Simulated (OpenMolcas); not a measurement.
# Na2 (SMILES [Na][Na]): MP2/6-31G(d) (Cartesian functions)

Aim: the energy change on altering one bond length of Na2 at MP2/6-31G* (Cartesian functions), from 2 runs. 

Program for the calculation: OpenMolcas 26.06.

5 further runs of the same task are left out: 5 set aside as unsound or not needed.

**Experimental background.**

The values below are for gas-phase disodium and come from reference works.

The adiabatic ionisation energy from ZEKE spectroscopy is 39477.9 ± 1 cm⁻¹ [1]. First ionisation energies of 4.894 ± 0.003 eV [3] and 472 kJ/mol [2] agree with it within their precision. The ZEKE value connects the lowest vibrational levels of molecule and ion. Because the ion has the softer bond, it lies roughly 20 cm⁻¹ below the difference between the two potential minima. A vertical ionisation energy, computed at the neutral geometry, is a different quantity and comes out higher, since the bond lengthens markedly on ionisation.

The equilibrium bond length is 3.0789 Å from UV spectroscopy [6], and another compilation gives 3.08 Å [4]. An old compilation from 1935 has 3.07 Å, from band spectra [5]. These distances refer to the minimum of the potential curve and can be compared directly with an optimised geometry.

The harmonic stretching constant is given as 159.1 cm⁻¹ [4] and, in a 1950 compilation, as 159.23 cm⁻¹ [8]. Both compare with a computed harmonic frequency, not with the observed fundamental.

The spectroscopic dissociation energy from the ground vibrational level, D₀, is 5943 cm⁻¹ [7]. A calculated well depth should exceed it by the zero-point energy, about 80 cm⁻¹. A value of 0.731 eV [4] is lower than this D₀ by about 0.006 eV. The compiled 75 kJ/mol [2] is doubtful as a benchmark, being higher than even the well depth implied by the spectroscopic value.

The average ground-state polarizability is listed as 30 × 10⁻²⁴ cm³ [9]. This is an old value and too low; the usual one is near 40 × 10⁻²⁴ cm³.

Sources

[1] a printed reference work, on ZEKE spectroscopy and molecular ionization potentials
[2] a printed reference work, on bond dissociation and ionization energies of small molecules
[3] a printed reference work, on ionisation energies of gas-phase atoms and small molecules
[4] a printed reference work, on atomic polarizabilities and spectroscopic constants of diatomic molecules
[5] a printed reference work, on interatomic potentials and constants of diatomic molecules
[6] a printed reference work, on gas-phase molecular structures of inorganic molecules
[7] a printed reference work, on spectroscopic constants of ground-state diatomic molecules
[8] a printed reference work, on vibrational spectra and constants of diatomic molecules
[9] a printed reference work, on average electric dipole polarizabilities of molecules

This is context; the session makes no direct comparison.

## Step 1: The system as given

Na2 has 2 atoms, charge 0, and is taken as a singlet. As SMILES, `[Na][Na]`. The shape comes from GFN2-xTB, which is rough for such elements, and wasn't checked as a minimum.

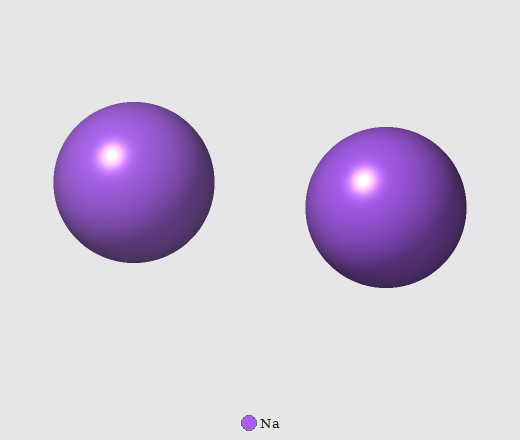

Viewed from a chosen angle; sodium purple.

## Step 2: Energy and gradient at MP2/6-31G(d) (Cartesian functions)

Contents of mol.inp:

```
&GATEWAY
Coord
2
bohr
Na     0.00000000     0.00000000     0.00000000
Na     0.00000000     0.00000000     5.17184025
Basis
6-31G*
Group
NoSym
&SEWARD
&SCF
PrOrbitals
1 2
&MBPT2
Frozen
2
Grdt
&ALASKA
```

Launch:

```bash
$ export MOLCAS_MEM=1860
$ pymolcas mol.inp > mol.log
```

The program printed (excerpt; [...] marks lines left out):

```text
--- Start Module: gateway ---
[...]
--- Stop Module: gateway /rc=_RC_ALL_IS_WELL_ ---
[...]
      Basis functions           38
[...]
       Convergence after   7 Iterations
[...]
::    Total SCF energy                               -323.6766593355
[...]
      Total spin, S                                     0.0000000000
[...]
      Total electronic charge=   22.000000
      Total            charge=   -0.000000
[...]
--- Start Module: mbpt2 ---
[...]
WARNING!
Default frozen orbitals as non valence orbitals is overwritten by user input.
Default values:   4
[...]
       Reference weight ( Cref**2 )         =        0.96876
::    Total MBPT2 energy                             -323.6996338960
[...]
      Dipole Moment (debye):
      Origin of the operator (angstrom)=    0.0000    0.0000    1.3684
                   X=  3.5408E-15               Y= -4.9662E-16               Z= -1.1783E-13           Total=  1.1789E-13
      Quadrupole Moment (debye*angstrom):
[...]
      Total MBPT2 calculations                           0.18      0.23
--- Stop Module: mbpt2 /rc=_RC_ALL_IS_WELL_ ---
--- Start Module: alaska ---
[...]
 *              Molecular gradients               *
 **************************************************
  Irreducible representation: a
 ------------------------------------------------------------------------------------------
                              X                       Y                       Z
 ------------------------------------------------------------------------------------------
  NA1               3.38644581258875E-18    4.86698203343659E-18    1.15347913411048E-02
  NA2              -3.38644581258845E-18   -4.86698203343677E-18   -1.15347913411048E-02
 ------------------------------------------------------------------------------------------
--- Stop Module: alaska /rc=_RC_ALL_IS_WELL_ ---
[...]
```

It took 2.3 s on 1 thread of Arm Neoverse V2, shared host; peak memory 0.37 GiB.

## Step 3: The distorted shape

Contents of mol.input:

```
* Na2 MP2

&GATEWAY
  Coord
  2
  bohr
  Na     0.00000000     0.00000000     0.51725583
  Na     0.00000000     0.00000000     5.17184025
  Basis=6-31G*
  Group=NoSym

&SEWARD

&SCF
  PrOrbitals=1 2

&MBPT2
  Frozen=2
  Grdt

&ALASKA
```

Launch:

```bash
$ export MOLCAS_MEM=1860
$ pymolcas mol.input > mol.log
```

The program printed (excerpt; [...] marks lines left out):

```text
--- Start Module: gateway ---
[...]
--- Stop Module: gateway /rc=_RC_ALL_IS_WELL_ ---
[...]
      Basis functions           38
[...]
       Convergence after   7 Iterations
[...]
::    Total SCF energy                               -323.6667465101
[...]
      Total spin, S                                     0.0000000000
[...]
      Total electronic charge=   22.000000
      Total            charge=   -0.000000
[...]
--- Start Module: mbpt2 ---
[...]
WARNING!
Default frozen orbitals as non valence orbitals is overwritten by user input.
Default values:   4
[...]
       Reference weight ( Cref**2 )         =        0.96820
::    Total MBPT2 energy                             -323.6920868009
[...]
      Dipole Moment (debye):
      Origin of the operator (angstrom)=    0.0000    0.0000    1.5053
                   X= -8.8052E-16               Y= -4.7105E-16               Z= -9.2114E-14           Total=  9.2119E-14
      Quadrupole Moment (debye*angstrom):
[...]
      Total MBPT2 calculations                           0.17      0.24
--- Stop Module: mbpt2 /rc=_RC_ALL_IS_WELL_ ---
--- Start Module: alaska ---
[...]
 *              Molecular gradients               *
 **************************************************
  Irreducible representation: a
 ------------------------------------------------------------------------------------------
                              X                       Y                       Z
 ------------------------------------------------------------------------------------------
  NA1               3.99842754026169E-18    1.45554032938004E-18    1.80225751798098E-02
  NA2              -3.99842754026287E-18   -1.45554032937925E-18   -1.80225751798115E-02
 ------------------------------------------------------------------------------------------
--- Stop Module: alaska /rc=_RC_ALL_IS_WELL_ ---
[...]
```

Run time: 2.3 s. Hardware: 1 thread of Arm Neoverse V2, shared host; peak memory 0.37 GiB.

## Step 4: Summary of results

At MP2/6-31G* (Cartesian functions), 2 core orbitals frozen:

```
                                                           quantity          value
                                          first shape: total energy  -323.69963 Eh
                    first shape: dipole moment (mean-field density)         0.00 D
                   first shape: HOMO energy (Hartree–Fock orbitals)       -4.66 eV
                   first shape: LUMO energy (Hartree–Fock orbitals)        0.28 eV
                 first shape: HOMO–LUMO gap (Hartree–Fock orbitals)        4.93 eV
           first shape: correlation energy (2 core orbitals frozen)      -23.0 mEh
                              first shape: largest force on an atom     0.593 eV/Å
                                      distorted shape: total energy  -323.69209 Eh
                distorted shape: dipole moment (mean-field density)         0.00 D
               distorted shape: HOMO energy (Hartree–Fock orbitals)       -4.78 eV
               distorted shape: LUMO energy (Hartree–Fock orbitals)        0.33 eV
             distorted shape: HOMO–LUMO gap (Hartree–Fock orbitals)        5.11 eV
       distorted shape: correlation energy (2 core orbitals frozen)      -25.3 mEh
                          distorted shape: largest force on an atom     0.927 eV/Å
energy change with the Na1–Na2 bond shortened from 2.737 to 2.463 Å       0.205 eV
```

With the Na1–Na2 bond shortened from 2.737 to 2.463 Å the energy rises by 0.21 eV (4.7 kcal/mol). The first shape isn't relaxed at this level, so the change isn't measured from a minimum. The largest force (first shape) is 0.59 eV/Å: the shape isn't a stationary point for this species at this level.
